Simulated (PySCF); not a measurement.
# SiCl2 (SMILES Cl[Si]Cl) at BCCD(T)/STO-6G

Aim: the energy change on altering one bond length of SiCl2 at BCCD(T)/STO-6G, from 2 runs. 

The calculation is run with PySCF 2.14.0.

12 further runs of the same task are left out: 4 that didn't finish, 8 set aside as unsound or not needed.

**Experimental background.**

Dichlorosilylene is a bent triatomic molecule with a singlet ground state, ¹A₁. The properties below are for the gas and are quoted from reference works.

Spectroscopy gives a ground-state Si–Cl bond length r₀ of 2.068 Å and a Cl–Si–Cl angle of 101.5° [4]. The r₀ length includes zero-point motion and should exceed the equilibrium length of a static calculation by a few thousandths of an ångström. The symmetric stretch ν₁ lies at 521.6 cm⁻¹ and the bend ν₂ at 200.6 cm⁻¹ [4].

The origin T₀₀ of the transition from the ground state to the excited ¹B₁ state is at 30013.5 cm⁻¹ [4], about 3.7 eV. In the excited state the bond shortens to 2.032 Å and the angle opens to 123.4° [4]. Because the angle changes by 21.9°, a vertical excitation energy calculated at the ground-state geometry lies above T₀₀; the closer counterpart is the energy difference between the two relaxed states, corrected for their zero-point energies. Laser-induced fluorescence detects the molecule in silicon chloride or chlorine plasmas with excitation at 320 nm [5]. That photon energy is about 0.15 eV above the origin, so the wavelength does not mark the origin itself.

For the standard enthalpy of formation of the gas, one compilation lists −171 ± 3 kJ/mol from mass spectrometry, −167 kJ/mol from tensimetric work and −163 ± 2 kJ/mol from flow, static and equilibrium measurements [1]. Other compiled values are −169 ± 3 kJ/mol at 298 K [3] and −165.64 kJ/mol [2]. These values span 8 kJ/mol, and the stated error ranges of the two extremes do not overlap. They can expose a gross error in a calculated enthalpy but are not a fine test.

Sources

[1] a printed reference work, on structures and heats of formation of silylenes
[2] a printed reference work, on thermochemical and exergy tables of inorganic chemicals
[3] a printed reference work, on enthalpies of formation of free radicals
[4] a printed reference work, on spectroscopy of triatomic heavy carbene analogs
[5] a printed reference work, on laser-induced fluorescence detection of plasma species

This is context; the session makes no direct comparison.

**1. Starting point**

SiCl2: 3 atoms, total charge 0, spin state singlet. SMILES: `Cl[Si]Cl`. The coordinates come from a PBE0-D4/def2-TZVP relaxation.

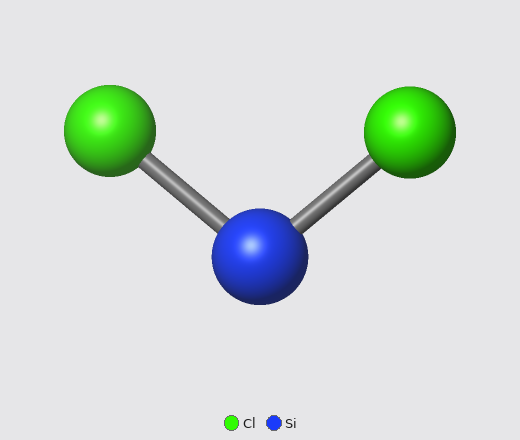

The structure, seen from a chosen angle (chlorine green, silicon blue).

**2. A single-point energy at BCCD(T)/STO-6G**

The input, run.py:

```python
# Cl[Si]Cl
from pyscf import gto, cc
from pyscf.cc.bccd import bccd_kernel_

molecule = gto.M(
    atom='''
Cl   0.293800   1.603800   0.338000
Si  -0.770100  -0.010400  -0.422000
Cl   0.476300  -1.593400   0.084000
''',
    charge=0,
    verbose=3,
    max_memory=1860,
    basis='sto-6g',
    spin=0,
)

mf = molecule.RHF()
mf.conv_tol = 1e-10
mf.kernel()
if not mf.converged:
    mf = mf.newton().run(mf.mo_coeff, mf.mo_occ)

mycc = cc.CCSD(mf, frozen=15).run()
mycc = bccd_kernel_(mycc, diis=True)
e_t = mycc.ccsd_t()
e_tot = mycc.e_tot + e_t
print(f'total energy: {e_tot:.8f} hartree')
```

Launch:

```
$ OMP_NUM_THREADS=1 python run.py
```

Standard output:

```text
converged SCF energy = -1203.94036267243
E(CCSD) = -1203.990849291446  E_corr = -0.05048661901798952
BCCD loop starts.

[... 21 lines left out ...]
CCSD converged
[... 23 lines left out ...]
CCSD converged
[... 3 lines left out ...]
******** <class 'pyscf.cc.ccsd.CCSD'> ********
CC2 = 0
CCSD nocc = 9, nmo = 12
frozen orbitals 15
max_cycle = 50
direct = 0
conv_tol = 1e-07
conv_tol_normt = 1e-05
diis_space = 6
diis_start_cycle = 0
diis_start_energy_diff = 1e+09
Init E_corr(CCSD) = -0.0523300581146324
cycle = 1  E_corr(CCSD) = -0.0523658459355085  dE = -3.57878209e-05  norm(t1,t2) = 0.000458303
cycle = 2  E_corr(CCSD) = -0.0523484205595609  dE = 1.74253759e-05  norm(t1,t2) = 8.89886e-05
cycle = 3  E_corr(CCSD) = -0.0523503137983712  dE = -1.89323881e-06  norm(t1,t2) = 4.71679e-05
cycle = 4  E_corr(CCSD) = -0.0523492167363115  dE = 1.09706206e-06  norm(t1,t2) = 1.937e-05
cycle = 5  E_corr(CCSD) = -0.0523495311333184  dE = -3.14397007e-07  norm(t1,t2) = 4.70405e-06
cycle = 6  E_corr(CCSD) = -0.0523496002753316  dE = -6.91420132e-08  norm(t1,t2) = 9.47466e-07
CCSD converged
E(CCSD) = -1203.990365476572  E_corr = -0.0523496002753316
BCC iter:    2  E:   -1203.990365476572  dE:    5.081e-06  |t1|:    6.003e-06
CCSD(T) correction = -0.00278418156880394
total energy: -1203.99314966 hartree
```

Run time: 1.3 s. Hardware: 1 thread of Arm Neoverse V2, shared host; peak memory 0.12 GiB.

**3. The distorted shape at the same level**

The input, input.py:

```python
from pyscf import gto, scf, cc
from pyscf.cc.bccd import bccd_kernel_

molecule = gto.M(
    atom='''
Cl    -1.329135     5.423958    -0.126254
Si    -3.339615     2.373562    -1.562446
Cl     0.900077    -3.011090     0.158737
''',
    unit='bohr',
    charge=0,
    verbose=3,
    max_memory=1860,
    basis='sto-6g',
)

mf = scf.RHF(molecule)
mf.conv_tol = 1e-10
mf.kernel()
if not mf.converged:
    mf = mf.newton().run(mf.mo_coeff, mf.mo_occ)

mycc = cc.CCSD(mf, frozen=15).run()
mycc = bccd_kernel_(mycc, diis=True)
e_t = mycc.ccsd_t()
etot = mycc.e_tot + e_t
print('E = %.10f Eh' % etot)
```

Launch:

```
$ OMP_NUM_THREADS=1 python input.py
```

Standard output:

```text
converged SCF energy = -1203.74248120046
E(CCSD) = -1203.83747892958  E_corr = -0.09499772911555475
BCCD loop starts.

[... 53 lines left out ...]
CCSD converged
[... 38 lines left out ...]
CCSD converged
[... 26 lines left out ...]
CCSD converged
[... 24 lines left out ...]
CCSD converged
[... 3 lines left out ...]
******** <class 'pyscf.cc.ccsd.CCSD'> ********
CC2 = 0
CCSD nocc = 9, nmo = 12
frozen orbitals 15
max_cycle = 50
direct = 0
conv_tol = 1e-07
conv_tol_normt = 1e-05
diis_space = 6
diis_start_cycle = 0
diis_start_energy_diff = 1e+09
Init E_corr(CCSD) = -0.147872576055201
cycle = 1  E_corr(CCSD) = -0.147876504630264  dE = -3.92857506e-06  norm(t1,t2) = 2.51107e-05
cycle = 2  E_corr(CCSD) = -0.147871962834213  dE = 4.54179605e-06  norm(t1,t2) = 1.54842e-05
cycle = 3  E_corr(CCSD) = -0.147874242127934  dE = -2.27929372e-06  norm(t1,t2) = 1.87997e-05
cycle = 4  E_corr(CCSD) = -0.147874201229707  dE = 4.08982277e-08  norm(t1,t2) = 4.40383e-06
CCSD converged
E(CCSD) = -1203.837748446453  E_corr = -0.1478742012297065
BCC iter:    4  E:   -1203.837748446453  dE:    2.714e-07  |t1|:    5.536e-06
CCSD(T) correction = -0.00321494094893244
E = -1203.8409633874 Eh
```

It took 1.6 s on 1 thread of Arm Neoverse V2, shared host; peak memory 0.1 GiB.

**4. Results**

Level: BCCD(T)/STO-6G, 15 core orbitals frozen.

```
                                                           quantity           value
                                          first shape: total energy  -1203.99315 Eh
          first shape: correlation energy (15 core orbitals frozen)       -52.8 mEh
                                        first shape: (T) correction       -2.78 mEh
                                      distorted shape: total energy  -1203.84096 Eh
      distorted shape: correlation energy (15 core orbitals frozen)       -98.5 mEh
                                    distorted shape: (T) correction       -3.21 mEh
energy change with the Si2–Cl3 bond stretched from 2.077 to 3.739 Å        4.141 eV
```

In words: With the Si2–Cl3 bond stretched from 2.077 to 3.739 Å the energy rises by 4.14 eV (95 kcal/mol). The first shape isn't relaxed at this level, so the change isn't measured from a minimum. A restricted reference can't describe the breaking bond well at this length. The minimal basis adds a large error of its own. The triples (first shape) make up 5.3 % of the correlation energy. The triples (distorted shape) make up 3.3 % of the correlation energy.
